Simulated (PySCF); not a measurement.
**Si2 (disilicon) at UHF/STO-3G**

What is the vertical electron affinity of Si2 (disilicon) at UHF/STO-3G? The job is set up through a Python script.

The calculation is run with PySCF 2.14.0.

4 further runs of the same task are left out: 4 set aside as unsound or not needed.

**Experimental background.**

Disilicon, Si₂: bond, vibration and ionisation of the free molecule

Si₂ has a triplet ground state, X ³Σg⁻, in which a filled σ orbital and two unpaired electrons in the bonding π orbitals together make up roughly a double bond. Reference works put its equilibrium length at 2.24 Å [2], 2.245 Å [3] and 2.25 Å [4], which agree within rounding. The harmonic frequency ωe of the same state is compiled as 510.9 cm⁻¹ [2] and 511.0 cm⁻¹ [4], from spectroscopic data.

The strength of the bond is less settled: the compiled dissociation energies are 314 kJ/mol [5] and 78.1 kcal/mol [6], the second being higher by about 13 kJ/mol. It also lies above the usual value of about 310 kJ/mol, to which the first is close. A dissociation energy taken at zero kelvin, from the lowest vibrational level to ground-state atoms, is smaller than the well depth from a calculation without spin-orbit coupling by about 7 kJ/mol, of which zero-point motion makes up about 3 and the spin-orbit lowering of the two atoms about 4.

Removing one electron from the dimer takes 7.92 eV, a compiled first ionisation potential [1].

Two excited states are represented by compiled frequencies from electronic absorption of matrix-isolated molecules. The D ³Πu state has ωe = 530 cm⁻¹, for silicon vapour trapped in neon or argon [7], slightly above the ground-state frequency. The H ³Σu⁻ state has only 260 cm⁻¹, at 14 K in a matrix where silane had been photolysed [7], which points to a much softer bond.

Sources

[1] a printed reference work, on ionic radii, ionisation potentials and electron affinities
[2] a printed reference work, on molecular orbitals and spectroscopic parameters of dimers
[3] a printed reference work, on spectroscopic constants of diatomic molecules
[4] a printed reference work, on spectroscopic constants of diatomic molecules
[5] a printed reference work, on melting points, boiling points and bond dissociation energies
[6] a printed reference work, on polar covalent bond energies of small molecules
[7] a printed reference work, on spectra of matrix-isolated diatomic molecules

The runs below aren't set against these values.

## Step 1: The system as given

The species is Si2 (2 atoms), meant as a triplet with charge 0. SMILES: `[Si]=[Si]`. Geometry: relaxed at GFN2-xTB.

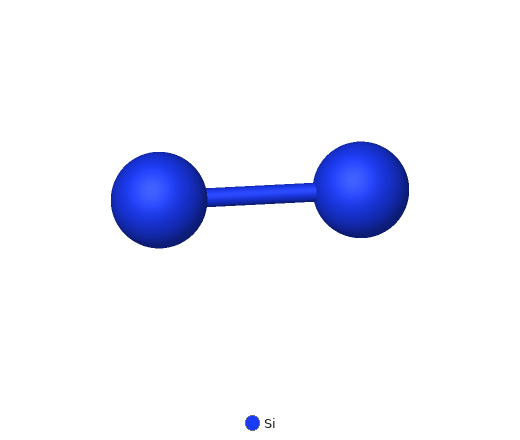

The structure, seen from a chosen angle (silicon blue).

## Step 2: A single-point energy at UHF/STO-3G

Contents of job.py:

```python
from pyscf import gto, scf

mol = gto.M(
    atom=[
    ('Si', (0.000000, 0.000000, 0.000000)),
    ('Si', (0.000000, 0.000000, 2.174210)),
],
    basis='sto-3g',
    verbose=4,
    spin=2,
    max_memory=1860,
    charge=0,
)

mf = scf.UHF(mol)
mf.conv_tol = 1e-10
mf.kernel()
if not mf.converged:
    mf = mf.newton().run(mf.mo_coeff, mf.mo_occ)

etot = mf.e_tot
print('E(%s) = %.9f' % ('HF', etot))
```

Started as:

```
$ OMP_NUM_THREADS=1 python job.py
```

Output:

```text
PySCF version 2.14.0

[INPUT] num. atoms = 2
[INPUT] num. electrons = 28
[INPUT] charge = 0
[INPUT] spin (= nelec alpha-beta = 2S) = 2
[INPUT] symmetry False subgroup None
[INPUT] Mole.unit = angstrom
[INPUT] Symbol           X                Y                Z      unit          X                Y                Z       unit  Magmom
[INPUT]  1 Si     0.000000000000   0.000000000000   0.000000000000 AA    0.000000000000   0.000000000000   0.000000000000 Bohr   0.0
[INPUT]  2 Si     0.000000000000   0.000000000000   2.174210000000 AA    0.000000000000   0.000000000000   4.108661437291 Bohr   0.0

nuclear repulsion = 47.7041009563566
number of shells = 10
number of NR pGTOs = 54
number of NR cGTOs = 18
basis = sto-3g
ecp = {}

******** <class 'pyscf.scf.uhf.UHF'> ********
method = UHF
initial guess = minao
damping factor = 0
level_shift factor = 0
DIIS = <class 'pyscf.scf.diis.CDIIS'>
diis_start_cycle = 1
diis_space = 8
diis_damp = 0
SCF conv_tol = 1e-10
SCF conv_tol_grad = None
SCF max_cycles = 50
direct_scf = True
direct_scf_tol = 1e-13
number electrons alpha = 15  beta = 13
Set gradient conv threshold to 1e-05
init E= -570.525964112014
[... the frontier-level lines of each cycle are left out ...]


cycle= 1 E= -571.007655247555  delta_E= -0.482  |g|= 0.0455  |ddm|= 1.72
cycle= 2 E= -571.009125369618  delta_E= -0.00147  |g|= 0.00924  |ddm|= 0.0909
cycle= 3 E= -571.009252902575  delta_E= -0.000128  |g|= 0.0025  |ddm|= 0.0317
cycle= 4 E= -571.00926420929  delta_E= -1.13e-05  |g|= 0.000339  |ddm|= 0.0116
cycle= 5 E= -571.009264397188  delta_E= -1.88e-07  |g|= 1.25e-05  |ddm|= 0.00159
cycle= 6 E= -571.009264397346  delta_E= -1.58e-10  |g|= 2.91e-07  |ddm|= 4.08e-05
cycle= 7 E= -571.009264397346  delta_E= -2.27e-13  |g|= 1.56e-08  |ddm|= 5.08e-07
Extra cycle  E= -571.009264397346  delta_E= 1.14e-13  |g|= 1.91e-09  |ddm|= 8.89e-09
converged SCF energy = -571.009264397346  <S^2> = 2.0022153  2S+1 = 3.0014765
E(HF) = -571.009264397
```

Wall time 0.48 s (1 thread of Arm Neoverse V2, shared host); peak memory 0.099 GiB.

## Step 3: The doublet anion, same level

Contents of calc.py:

```python
from pyscf import gto, scf

molecule = gto.M(
    atom='''
Si     0.000000     0.000000     0.000000
Si     0.000000     0.000000     4.108661
''',
    charge=-1,
    verbose=4,
    basis='sto-3g',
    max_memory=1860,
    spin=1,
    unit='bohr',
)

myscf = scf.UHF(molecule)
myscf.conv_tol = 1e-10
myscf.kernel()
if not myscf.converged:
    myscf = myscf.newton().run(myscf.mo_coeff, myscf.mo_occ)

e_tot = myscf.e_tot
print('E(%s) = %.9f' % ('HF', e_tot))
```

Started as:

```
$ OMP_NUM_THREADS=1 python calc.py
```

Output:

```text
PySCF version 2.14.0

[INPUT] num. atoms = 2
[INPUT] num. electrons = 29
[INPUT] charge = -1
[INPUT] spin (= nelec alpha-beta = 2S) = 1
[INPUT] symmetry False subgroup None
[INPUT] Mole.unit = bohr
[INPUT] Symbol           X                Y                Z      unit          X                Y                Z       unit  Magmom
[INPUT]  1 Si     0.000000000000   0.000000000000   0.000000000000 AA    0.000000000000   0.000000000000   0.000000000000 Bohr   0.0
[INPUT]  2 Si     0.000000000000   0.000000000000   2.174209768596 AA    0.000000000000   0.000000000000   4.108661000000 Bohr   0.0

nuclear repulsion = 47.7041060335715
number of shells = 10
number of NR pGTOs = 54
number of NR cGTOs = 18
basis = sto-3g
ecp = {}

******** <class 'pyscf.scf.uhf.UHF'> ********
method = UHF
initial guess = minao
damping factor = 0
level_shift factor = 0
DIIS = <class 'pyscf.scf.diis.CDIIS'>
diis_start_cycle = 1
diis_space = 8
diis_damp = 0
SCF conv_tol = 1e-10
SCF conv_tol_grad = None
SCF max_cycles = 50
direct_scf = True
direct_scf_tol = 1e-13
number electrons alpha = 15  beta = 14
Set gradient conv threshold to 1e-05
init E= -570.525964334409
[... the frontier-level lines of each cycle are left out ...]


cycle= 1 E= -570.769782009731  delta_E= -0.244  |g|= 0.0816  |ddm|=  1.8
cycle= 2 E= -570.774726418969  delta_E= -0.00494  |g|= 0.0129  |ddm|= 0.169
cycle= 3 E= -570.774932443373  delta_E= -0.000206  |g|= 0.00178  |ddm|= 0.0409
cycle= 4 E= -570.774936890786  delta_E= -4.45e-06  |g|= 0.000292  |ddm|= 0.00649
cycle= 5 E= -570.774937031395  delta_E= -1.41e-07  |g|= 1.55e-05  |ddm|= 0.00131
cycle= 6 E= -570.77493703166  delta_E= -2.64e-10  |g|= 4.02e-07  |ddm|= 5.5e-05
cycle= 7 E= -570.77493703166  delta_E= -4.55e-13  |g|= 1.73e-08  |ddm|= 1e-06
Extra cycle  E= -570.77493703166  delta_E=    0  |g|= 2.1e-09  |ddm|= 8.39e-09
converged SCF energy = -570.77493703166  <S^2> = 0.75051867  2S+1 = 2.0005186
E(HF) = -570.774937032
```

Wall time 0.46 s (1 thread of Arm Neoverse V2, shared host); peak memory 0.099 GiB.

## Step 4: Summary of results

At UHF/STO-3G:

| quantity | value |
| --- | --- |
| triplet Si2: total energy | -571.00926 Eh |
| triplet Si2: dipole moment | 0.00 D |
| triplet Si2: HOMO energy (highest over α and β) | -2.97 eV |
| triplet Si2: LUMO energy (lowest over α and β) | 6.42 eV |
| triplet Si2: ⟨S²⟩ | 2.002 |
| doublet anion: total energy | -570.77494 Eh |
| doublet anion: HOMO energy (highest over α and β) | 6.33 eV |
| doublet anion: LUMO energy (lowest over α and β) | 14.70 eV |
| doublet anion: ⟨S²⟩ | 0.751 |
| vertical electron affinity (to the doublet anion) | -6.376 eV |

**Reading.** The anion lies 6.38 eV (147 kcal/mol) above the neutral: the electron isn't bound at this level, and such a value depends on the basis. Without diffuse functions anions come out too high. Hartree–Fock misses the correlation that binds many anions. In a minimal basis such a difference can be off by several eV, whatever the method. The HOMO (doublet anion) lies at positive energy, 6.33 eV: the electron is unbound at this level or held by a compact basis; values depend on the basis.
